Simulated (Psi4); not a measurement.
**SiF2 (SMILES F[Si]F): HF/3-21G**

What is the vertical ionisation energy of SiF2 at HF/3-21G? 

The calculation is run with Psi4 1.11.

**Experimental background.**

The species is the free difluorosilylene molecule, with a singlet ground state, X ¹A₁. All values are taken from reference works.

Geometry offers the most direct comparison. Microwave spectroscopy gives an equilibrium Si–F distance of 1.590 Å and an equilibrium F–Si–F angle of 100.8° [5], which correspond to the minimum of a calculated potential surface. The effective r₀ angle is 101.0° [4]. The rotational constants A₀ = 1.021, B₀ = 0.294 and C₀ = 0.228 cm⁻¹ [4] belong to the ground vibrational level, so constants computed from a static geometry differ from them by vibrational averaging.

For the gas, the symmetric stretch is given as 853 cm⁻¹ and the bend as 344 cm⁻¹ [3]. A second compilation puts the bend at 345 cm⁻¹, listed with matrix data but possibly from gas-phase work, and the symmetric and antisymmetric stretches of the matrix-isolated molecule at 851.5 and 864.6 cm⁻¹ [2]. These are observed fundamentals. Harmonic frequencies should lie above them, by roughly 10 cm⁻¹ for the stretches and less for the bend. The matrix values also contain a shift due to the host, which a calculation on the free molecule leaves out.

The electric dipole moment of the singlet is 1.23 ± 0.02 D [1].

Two excited states have r₀ structures from electronic spectroscopy. The triplet ³B₁ has a bond length of 1.586 Å and an angle of 113.1°, and the singlet ¹B₁ has 1.601 Å and 115.9° [3]. The origin T₀₀ of the triplet lies 26319.478 cm⁻¹ above the ground state [3]. It connects the lowest vibrational levels of the two states, so its counterpart is the adiabatic energy difference corrected for the change in zero-point energy, not the vertical excitation energy. The singlet A ¹B₁ is excited from the ground state at 225 nm in laser-induced fluorescence on fluorine-containing plasmas [6]. That wavelength marks a vibronic transition and is likewise no measure of the vertical energy.

The enthalpy of formation is much less settled. The values for the gas are −638 ± 6 kJ/mol at 298 K [9], −619 ± 17 kJ/mol from tensimetric work [7], −587.85 kJ/mol [8] and −582 kJ/mol from transpiration measurements [7]. The first two agree within their uncertainties. The last two are older values and carry less weight. With 56 kJ/mol between the extremes, the set can expose a gross error in a computed enthalpy but cannot rank good methods.

The first ionisation energy of 11.29 ± 0.1 eV, from retarding-potential-difference electron impact [10], is an old threshold. Later values are lower, near 10.8 eV, and it is a poor target for calculation.

Sources

[1] a printed reference work, on gas-phase electric dipole moments of inorganic molecules
[2] a printed reference work, on vibrational frequencies of triatomic metal halides
[3] a printed reference work, on spectroscopy of triatomic heavy carbene analogs
[4] a printed reference work, on rotational constants and geometry of small molecules
[5] a printed reference work, on gas-phase molecular structures of inorganic molecules
[6] a printed reference work, on laser-induced fluorescence detection of plasma species
[7] a printed reference work, on structures and heats of formation of silylenes
[8] a printed reference work, on thermochemical and exergy tables of inorganic chemicals
[9] a printed reference work, on enthalpies of formation of free radicals
[10] a printed reference work, on ionization and appearance potentials of silicon compounds

This is context; the session makes no direct comparison.

## Step 1: The system as given

SiF2 has 3 atoms, charge 0, and is taken as a singlet. SMILES: `F[Si]F`. The shape is that of a PBE0-D4/def2-TZVP optimisation.

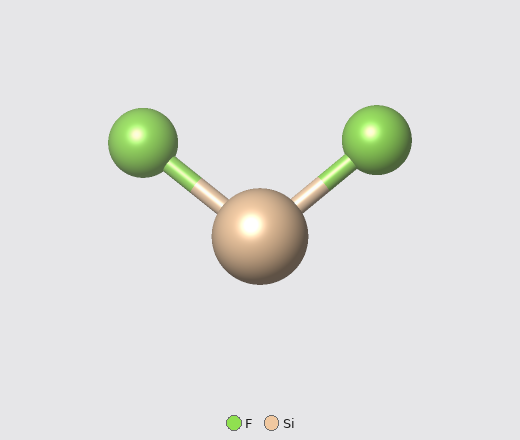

The structure, seen from a chosen angle (fluorine green, silicon light orange).

## Step 2: Energy and gradient at HF/3-21G

run.py

```python
import psi4

psi4.set_memory(1600000000)
psi4.set_num_threads(1)
psi4.set_output_file('output.dat', False)

m = psi4.geometry("""
0 1
F
Si 1 1.601509
F 2 1.601517 1 100.60967
symmetry c1
""")

psi4.set_options({
    'basis': '3-21G',
    'reference': 'rhf',
    'puream': True,
    'e_convergence': 1e-09,
    'd_convergence': 1e-08,
    'scf_type': 'pk',
})

result, w = psi4.gradient('scf', molecule=m, return_wfn=True)
psi4.oeprop(w, 'MAYER_INDICES', 'LOWDIN_CHARGES', 'MULLIKEN_CHARGES')
print('gradient / Eh bohr^-1')
print(result.np.round(6))
print(f'energy = {w.energy():.10f} Eh')
for k, v in sorted(psi4.core.scalar_variables().items()):
    print(f'{k:45s} {v:18.10f}')
```

Command:

```
$ python run.py
```

output.dat:

```text
[...]
  Running in c1 symmetry.
[...]
  Nuclear repulsion =  100.658423604419227
[...]
  Multiplicity = 1
[...]
  Nalpha       = 16
  Nbeta        = 16
[...]
    Number of basis functions: 31
[...]
   @RHF iter   1:  -485.25042425629135   -8.95685e-01   1.21185e-02 DIIS/ADIIS
[...]
   @RHF iter  10:  -485.29914997158903    6.82121e-13   6.44515e-09 DIIS
[...]
    Orbital Energies [Eh]
    ---------------------
    Doubly Occupied:
       1A    -68.401988     2A    -26.144729     3A    -26.144154
       4A     -6.198138     5A     -4.290019     6A     -4.289788
       7A     -4.288225     8A     -1.591200     9A     -1.564218
      10A     -0.760866    11A     -0.676668    12A     -0.660455
      13A     -0.653737    14A     -0.616851    15A     -0.611600
      16A     -0.402044
[...]
  @RHF Final Energy:  -485.29914997158903
   => Energetics <=
    Nuclear Repulsion Energy =            100.6584236044192266
    One-Electron Energy =                -877.3257907068818895
    Two-Electron Energy =                 291.3682171308736315
    Total Energy =                       -485.2991499715890313
[...]
 Multipole Moments:
 ------------------------------------------------------------------------------------
     Multipole            Electronic (a.u.)      Nuclear  (a.u.)        Total (a.u.)
 ------------------------------------------------------------------------------------
 L = 1.  Multiply by 2.5417464519 to convert [e a0] to [Debye]
 Dipole X            :          0.1791949           -0.6396012           -0.4604063
 Dipole Y            :          0.1487562           -0.5309127           -0.3821566
 Dipole Z            :         -0.0000000            0.0000000           -0.0000000
 Magnitude           :                                                    0.5983457
[...]
  -Total Gradient:
     Atom            X                  Y                   Z
    ------   -----------------  -----------------  -----------------
       1       -0.006597460011    -0.017698365931    -0.000000000000
       2        0.025201444995     0.020925651220    -0.000000000000
       3       -0.018603984985    -0.003227285289     0.000000000000
[...]
  Mulliken Charges: (a.u.)
   Center  Symbol    Alpha    Beta     Spin     Total
       1     F     4.77315  4.77315  0.00000 -0.54630
       2    SI     6.45370  6.45370  0.00000  1.09259
       3     F     4.77315  4.77315  0.00000 -0.54630
   Total alpha = 16.00000, Total beta = 16.00000, Total charge =  0.00000
  Lowdin Charges: (a.u.)
   Center  Symbol    Alpha    Beta     Spin     Total
       1     F     4.69595  4.69595  0.00000 -0.39191
       2    SI     6.60809  6.60809  0.00000  0.78382
       3     F     4.69595  4.69595  0.00000 -0.39191
[...]
```

The script printed:

```text
gradient / Eh bohr^-1
[[-0.006597 -0.017698 -0.      ]
 [ 0.025201  0.020926 -0.      ]
 [-0.018604 -0.003227  0.      ]]
energy = -485.2991499716 Eh
CURRENT ENERGY                                   -485.2991499716
CURRENT REFERENCE ENERGY                         -485.2991499716
DD SOLVATION ENERGY                                 0.0000000000
HF KINETIC ENERGY                                 484.3925480032
HF POTENTIAL ENERGY                              -969.6916979748
HF TOTAL ENERGY                                  -485.2991499716
HF VIRIAL RATIO                                     2.0018716266
NUCLEAR REPULSION ENERGY                          100.6584236044
ONE-ELECTRON ENERGY                              -877.3257907069
PCM POLARIZATION ENERGY                             0.0000000000
PE ENERGY                                           0.0000000000
SCF ITERATION ENERGY                             -485.2991499716
SCF ITERATIONS                                     10.0000000000
SCF TOTAL ENERGY                                 -485.2991499716
TWO-ELECTRON ENERGY                               291.3682171309
```

Wall time 2.6 s (1 thread of Intel Xeon 6975P-C (Granite Rapids), shared host); peak memory 0.18 GiB.

## Step 3: The doublet cation at the same level

f2si.py

```python
import psi4

psi4.set_memory(1600000000)
psi4.set_num_threads(1)
psi4.core.set_output_file('f2si.out', False)

mol = psi4.geometry("""
1 2
F      0.166300     1.246800     0.229400
Si    -0.594900    -0.046400    -0.330100
F      0.428600    -1.200400     0.100700
units angstrom
symmetry c1
""")

psi4.set_options({
    'basis': '3-21G',
    'reference': 'uhf',
    'puream': True,
    'e_convergence': 1e-09,
    'd_convergence': 1e-08,
    'scf_type': 'pk',
    'maxiter': 100,
})

energy_value, wavefunction = psi4.gradient("scf", return_wfn=True)
psi4.oeprop(wavefunction, "MULLIKEN_CHARGES", "QUADRUPOLE", "MAYER_INDICES")
print('gradient / Eh bohr^-1')
print(energy_value.np.round(6))
print(f'energy = {wavefunction.energy():.10f} Eh')
for k, v in sorted(psi4.core.scalar_variables().items()):
    print(f'{k:45s} {v:18.10f}')
```

Command:

```
$ python f2si.py
```

f2si.out:

```text
[...]
  Running in c1 symmetry.
[...]
  Nuclear repulsion =  100.658413605206476
[...]
  Multiplicity = 2
[...]
  Nalpha       = 16
  Nbeta        = 15
[...]
    Number of basis functions: 31
[...]
   @UHF iter   1:  -484.82488602189704   -4.70147e-01   1.28882e-02 ADIIS/DIIS
[...]
   @UHF iter  14:  -484.92008692068430    2.27374e-13   3.08011e-09 DIIS
[...]
   @S^2 Observed:                7.575944983E-01
[...]
  @UHF Final Energy:  -484.92008692068430
   => Energetics <=
    Nuclear Repulsion Energy =            100.6584136052064764
    One-Electron Energy =                -866.9430416854654595
    Two-Electron Energy =                 281.3645411595746282
    Total Energy =                       -484.9200869206842981
  UHF NO Occupations:
  HONO-2 :   14  A 1.9987528
  HONO-1 :   15  A 1.9978992
[...]
  -Total Gradient:
     Atom            X                  Y                   Z
    ------   -----------------  -----------------  -----------------
       1        0.020366840505    -0.000505548396     0.000000000000
       2       -0.040478500985    -0.002769138576     0.000000000000
       3        0.020111660473     0.003274686973    -0.000000000000
[...]
 Multipole Moments:
 ------------------------------------------------------------------------------------
     Multipole            Electronic (a.u.)      Nuclear  (a.u.)        Total (a.u.)
 ------------------------------------------------------------------------------------
 L = 1.  Multiply by 2.5417464519 to convert [e a0] to [Debye]
 Dipole X            :         -1.4109517           -0.8292942           -2.2402459
 Dipole Y            :         -0.0966847           -0.0568279           -0.1535126
 Dipole Z            :          0.0000000           -0.0000000            0.0000000
 Magnitude           :                                                    2.2454995
 L = 2.  Multiply by 1.3450342976 to convert [e a0^2] to [Debye ang]
 Quadrupole XX       :        -41.1709060           29.7646112          -11.4062948
 Quadrupole XY       :          4.9869210           -4.6496571            0.3372639
[...]
  Mulliken Charges: (a.u.)
   Center  Symbol    Alpha    Beta     Spin     Total
       1     F     4.75445  4.65132  0.10314 -0.40577
       2    SI     6.49109  5.69737  0.79372  1.81154
       3     F     4.75445  4.65131  0.10314 -0.40577
   Total alpha = 16.00000, Total beta = 15.00000, Total charge =  1.00000
  Mayer Bond Indices:
  Total Bond Index:
  Irrep: 1 Size: 3 x 3
[...]
```

Standard output:

```text
gradient / Eh bohr^-1
[[ 0.020367 -0.000506  0.      ]
 [-0.040479 -0.002769  0.      ]
 [ 0.020112  0.003275 -0.      ]]
energy = -484.9200869207 Eh
CURRENT ENERGY                                   -484.9200869207
CURRENT REFERENCE ENERGY                         -484.9200869207
DD SOLVATION ENERGY                                 0.0000000000
HF KINETIC ENERGY                                 483.6107381888
HF POTENTIAL ENERGY                              -968.5308251095
HF TOTAL ENERGY                                  -484.9200869207
HF VIRIAL RATIO                                     2.0027074435
NUCLEAR REPULSION ENERGY                          100.6584136052
ONE-ELECTRON ENERGY                              -866.9430416855
PCM POLARIZATION ENERGY                             0.0000000000
PE ENERGY                                           0.0000000000
SCF ITERATION ENERGY                             -484.9200869207
SCF ITERATIONS                                     14.0000000000
SCF TOTAL ENERGY                                 -484.9200869207
TWO-ELECTRON ENERGY                               281.3645411596
```

Run time: 2.6 s. Hardware: 1 thread of Intel Xeon 6975P-C (Granite Rapids), shared host; peak memory 0.18 GiB.

## Step 4: Outcome

Level: HF/3-21G.

```
                                          quantity          value
                        singlet SiF2: total energy  -485.29915 Eh
                       singlet SiF2: dipole moment         1.52 D
                         singlet SiF2: HOMO energy      -10.94 eV
                         singlet SiF2: LUMO energy        1.15 eV
                       singlet SiF2: HOMO–LUMO gap       12.09 eV
            singlet SiF2: largest force on an atom     1.684 eV/Å
                      doublet cation: total energy  -484.92009 Eh
doublet cation: HOMO energy (highest over α and β)      -21.45 eV
 doublet cation: LUMO energy (lowest over α and β)       -9.73 eV
                              doublet cation: ⟨S²⟩          0.758
          doublet cation: largest force on an atom     2.086 eV/Å
vertical ionisation energy (to the doublet cation)      10.315 eV
```

The vertical ionisation energy comes to 10.31 eV (995 kJ/mol). The largest force (singlet SiF2) is 1.68 eV/Å: the shape isn't a stationary point for this species at this level. −ε(HOMO) before ionisation, 10.94 eV, is 0.63 eV above this ionisation energy. Mulliken charges (singlet SiF2) run from -0.55 on F1 to +1.09 on Si2.
